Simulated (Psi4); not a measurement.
**GeH4 (SMILES [GeH4]) at HF/STO-3G**

Aim: the vertical singlet–triplet gap of GeH4 at HF/STO-3G, from 2 runs. Input form: a Python script.

The results are computed with Psi4 1.11.

3 further runs of the same task are left out: 2 that didn't finish, 1 set aside as unsound or not needed.

**What is known from experiment.**

All the values below are taken from reference works and serve as general checks on a calculation rather than fine tests.

The Ge-H bond length of the tetrahedral molecule is given as 1.5251 Å, from infrared and Raman spectroscopy [2], and as 1.527 Å [1]. The two differ by about 0.002 Å, so either can serve as the reference for a computed geometry.

The fundamentals from vibrational spectroscopy are ν1 (a1) at 2106 cm⁻¹, ν2 (e) at 930.9 cm⁻¹, ν3 (t2) at 2113.6 cm⁻¹ and ν4 (t2) at 819.3 cm⁻¹ [3]. The antisymmetric stretch is also listed at 2114 cm⁻¹ [1]. In these older values the two stretches lie about 8 cm⁻¹ apart; later high-resolution work puts them closer still, within roughly 1 cm⁻¹, so their order is a poor test of a harmonic calculation. Against a static calculation, zero-point motion lengthens the bond by roughly 0.01 Å, and anharmonicity lowers the stretching fundamentals by roughly 80 cm⁻¹ from their harmonic values.

Soft X-ray absorption shows Ge 3p excitation lines at 124.7 and 129.7 eV [4]. These compare with energies of core-excited states, not with ground-state orbital energies.

The ⁷³Ge NMR shift is −283.7 ppm relative to Me4Ge [5], probably measured in the liquid or in solution rather than in the gas, so it is only a rough guide for the free molecule; a computed counterpart needs the shielding of both molecules at the same level of theory.

Two energies call for caution. The proton affinity, for formation of GeH5⁺, is 166.2 kcal/mol from work of 1980 [6]; it is tied to the scale of its time, and the later scale is higher. The first ionisation potential is listed as 11.33 eV [6], an old onset value well above the adiabatic threshold of about 10.5 eV from later photoionisation work, and it is not a sound reference for an adiabatic calculation.

Sources

[1] a printed reference work, on XH stretching frequencies of simple hydrides
[2] a printed reference work, on gas-phase molecular structures, bond lengths and angles
[3] a printed reference work, on vibrational frequencies of small polyatomic molecules
[4] a printed reference work, on synchrotron absorption and photoionization spectroscopy of molecules
[5] a printed reference work, on NMR chemical shifts of germanium, tin and lead
[6] a printed reference work, on gas-phase ion energetics and ionization potentials

This is context; the session makes no direct comparison.

### Step 1. Starting point

The species is GeH4 (5 atoms), meant as a singlet with charge 0. As SMILES, `[GeH4]`. The shape is that of a PBE0-D4/def2-TZVP optimisation.

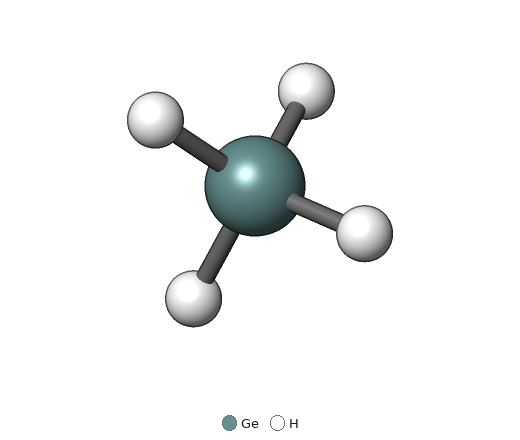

The structure, seen from a chosen angle (germanium teal, hydrogen white).

### Step 2. Energy and gradient at HF/STO-3G

Contents of geh4.xyz:

```xyz
5
GeH4
Ge     0.000100     0.000100     0.000000
H      1.148100    -0.756300     0.680600
H     -1.238800    -0.030000     0.904200
H     -0.329200    -0.669100    -1.340600
H      0.419800     1.455400    -0.244100
```

Contents of calc.py:

```python
import psi4

psi4.set_memory('1600 MB')
psi4.set_num_threads(1)
psi4.core.set_output_file('geh4.out', False)

with open('geh4.xyz') as f:
    atoms = ''.join(f.readlines()[2:])
molecule = psi4.geometry('0 1\n' + atoms + 'symmetry c1')

options = {'basis': 'STO-3G', 'reference': 'rhf', 'puream': True, 'e_convergence': 1e-09, 'd_convergence': 1e-08, 'scf_type': 'pk'}
psi4.set_options(options)

e, wfn = psi4.gradient('scf', return_wfn=True)
psi4.oeprop(wfn, 'LOWDIN_CHARGES', 'MAYER_INDICES', 'QUADRUPOLE')
print('gradient / Eh bohr^-1')
print(e.np.round(6))
print(f'energy = {wfn.energy():.10f} Eh')
```

Started as:

```bash
$ python calc.py
```

geh4.out:

```text
[...]
  Running in c1 symmetry.
[...]
  Nuclear repulsion =   45.420424199804401
[...]
  Multiplicity = 1
[...]
  Nalpha       = 18
  Nbeta        = 18
[...]
    Number of basis functions: 22
[...]
   @RHF iter   1: -2053.73930480135505   -3.04069e+00   2.84961e-02 ADIIS/DIIS
[...]
   @RHF iter   7: -2054.07383459079483   -1.77351e-11   3.13050e-09 DIIS
[...]
    Orbital Energies [Eh]
    ---------------------
    Doubly Occupied:
       1A   -400.548924     2A    -50.392712     3A    -45.456488
       4A    -45.456488     5A    -45.456487     6A     -6.474001
       7A     -4.515031     8A     -4.515031     9A     -4.515031
      10A     -0.666759    11A     -0.655594    12A     -0.655593
      13A     -0.655591    14A     -0.653097    15A     -0.653097
      16A     -0.412302    17A     -0.412269    18A     -0.412255
[...]
  @RHF Final Energy: -2054.07383459079483
   => Energetics <=
    Nuclear Repulsion Energy =             45.4204241998044012
    One-Electron Energy =               -2973.9750181867375431
    Two-Electron Energy =                 874.4807593961384100
    Total Energy =                      -2054.0738345907948315
[...]
  -Total Gradient:
     Atom            X                  Y                   Z
    ------   -----------------  -----------------  -----------------
       1        0.000042719986     0.000015563915     0.000004689655
       2        0.029727760401    -0.019611674831     0.017635302984
       3       -0.032099919657    -0.000789375376     0.023425866539
       4       -0.008542788488    -0.017356173142    -0.034738100336
       5        0.010872227759     0.037741659434    -0.006327758843
[...]
 Multipole Moments:
 ------------------------------------------------------------------------------------
     Multipole            Electronic (a.u.)      Nuclear  (a.u.)        Total (a.u.)
 ------------------------------------------------------------------------------------
 L = 1.  Multiply by 2.5417464519 to convert [e a0] to [Debye]
 Dipole X            :          0.0007325           -0.0005051            0.0002274
 Dipole Y            :          0.0006162           -0.0004041            0.0002121
 Dipole Z            :         -0.0001680            0.0001010           -0.0000669
 Magnitude           :                                                    0.0003181
 L = 2.  Multiply by 1.3450342976 to convert [e a0^2] to [Debye ang]
 Quadrupole XX       :        -25.3487646           11.2037295          -14.1450351
 Quadrupole XY       :         -0.0002985            0.0003594            0.0000610
[...]
```

The script printed:

```text
gradient / Eh bohr^-1
[[ 4.3000e-05  1.6000e-05  5.0000e-06]
 [ 2.9728e-02 -1.9612e-02  1.7635e-02]
 [-3.2100e-02 -7.8900e-04  2.3426e-02]
 [-8.5430e-03 -1.7356e-02 -3.4738e-02]
 [ 1.0872e-02  3.7742e-02 -6.3280e-03]]
energy = -2054.0738345908 Eh
```

It took 2.2 s on 1 thread of AMD EPYC 7R43 (Zen 3), shared host; peak memory 0.19 GiB.

### Step 3. The triplet, same level

Contents of run.py:

```python
import psi4

psi4.set_memory('1600 MB')
psi4.set_num_threads(1)
psi4.set_output_file('run.log', False)

mol = psi4.geometry("""
0 3
Ge     0.000100     0.000100     0.000000
H      1.148100    -0.756300     0.680600
H     -1.238800    -0.030000     0.904200
H     -0.329200    -0.669100    -1.340600
H      0.419800     1.455400    -0.244100
symmetry c1
""")

psi4.set_options({
    'basis': 'STO-3G',
    'reference': 'uhf',
    'puream': True,
    'e_convergence': 1e-09,
    'd_convergence': 1e-08,
    'scf_type': 'pk',
    'maxiter': 100,
})

result, w = psi4.gradient('hf', molecule=mol, return_wfn=True)
psi4.oeprop(w, 'MAYER_INDICES', 'MULLIKEN_CHARGES', 'QUADRUPOLE')
print('gradient / Eh bohr^-1')
print(result.np.round(6))
print(f'energy = {w.energy():.10f} Eh')
```

Started as:

```bash
$ python run.py
```

run.log, shortened:

```text
[...]
  Running in c1 symmetry.
[...]
  Nuclear repulsion =   45.420424199804401
[...]
  Multiplicity = 3
[...]
  Nalpha       = 19
  Nbeta        = 17
[...]
    Number of basis functions: 22
[...]
   @UHF iter   1: -2053.30368164407219   -2.60507e+00   2.57114e-02 DIIS/ADIIS
[...]
   @UHF iter  16: -2053.63079958449407    0.00000e+00   3.70690e-09 DIIS
[...]
   @S^2 Observed:                2.004938191E+00
[...]
  @UHF Final Energy: -2053.63079958449407
   => Energetics <=
    Nuclear Repulsion Energy =             45.4204241998044012
    One-Electron Energy =               -2974.1827807722502257
    Two-Electron Energy =                 875.1315569879513987
    Total Energy =                      -2053.6307995844945253
  UHF NO Occupations:
  HONO-2 :   17  A 1.9991032
  HONO-1 :   18  A 1.0000000
[...]
  -Total Gradient:
     Atom            X                  Y                   Z
    ------   -----------------  -----------------  -----------------
       1       -0.277601043624    -0.006805538552     0.202622976768
       2        0.025252343456    -0.019603326414     0.020695637226
       3        0.258706423398     0.006336855820    -0.188803874245
       4       -0.012808634840    -0.017360133919    -0.031406944581
       5        0.006450911610     0.037432143065    -0.003107795169
[...]
 Multipole Moments:
 ------------------------------------------------------------------------------------
     Multipole            Electronic (a.u.)      Nuclear  (a.u.)        Total (a.u.)
 ------------------------------------------------------------------------------------
 L = 1.  Multiply by 2.5417464519 to convert [e a0] to [Debye]
 Dipole X            :         -0.1307010           -0.0005051           -0.1312061
 Dipole Y            :         -0.0029395           -0.0004041           -0.0033436
 Dipole Z            :          0.0956809            0.0001010            0.0957819
 Magnitude           :                                                    0.1624820
 L = 2.  Multiply by 1.3450342976 to convert [e a0^2] to [Debye ang]
 Quadrupole XX       :        -25.1500279           11.2037295          -13.9462985
 Quadrupole XY       :          0.0051365            0.0003594            0.0054959
[...]
  Mulliken Charges: (a.u.)
   Center  Symbol    Alpha    Beta     Spin     Total
[...]
```

On the terminal:

```text
gradient / Eh bohr^-1
[[-0.277601 -0.006806  0.202623]
 [ 0.025252 -0.019603  0.020696]
 [ 0.258706  0.006337 -0.188804]
 [-0.012809 -0.01736  -0.031407]
 [ 0.006451  0.037432 -0.003108]]
energy = -2053.6307995845 Eh
```

Run time: 2.4 s. Hardware: 1 thread of AMD EPYC 7R43 (Zen 3), shared host; peak memory 0.19 GiB.

### Step 4. What came out

Level: HF/STO-3G.

```
                                        quantity           value
                           singlet: total energy  -2054.07383 Eh
                          singlet: dipole moment          0.00 D
                            singlet: HOMO energy       -11.22 eV
                            singlet: LUMO energy        13.96 eV
                          singlet: HOMO–LUMO gap        25.18 eV
               singlet: largest force on an atom      2.046 eV/Å
                           triplet: total energy  -2053.63080 Eh
                          triplet: dipole moment          0.41 D
     triplet: HOMO energy (highest over α and β)         0.95 eV
      triplet: LUMO energy (lowest over α and β)         1.63 eV
                                   triplet: ⟨S²⟩           2.005
               triplet: largest force on an atom     17.676 eV/Å
vertical energy of the triplet above the singlet       12.056 eV
```

In words: At this shape the triplet lies 12.06 eV (1163 kJ/mol) above the singlet. The largest force (singlet) is 2.05 eV/Å: the shape isn't a stationary point for this species at this level. In a minimal basis such a difference can be off by several eV, whatever the method. Mulliken charges (triplet) run from -0.11 on H5 to +0.35 on Ge1.
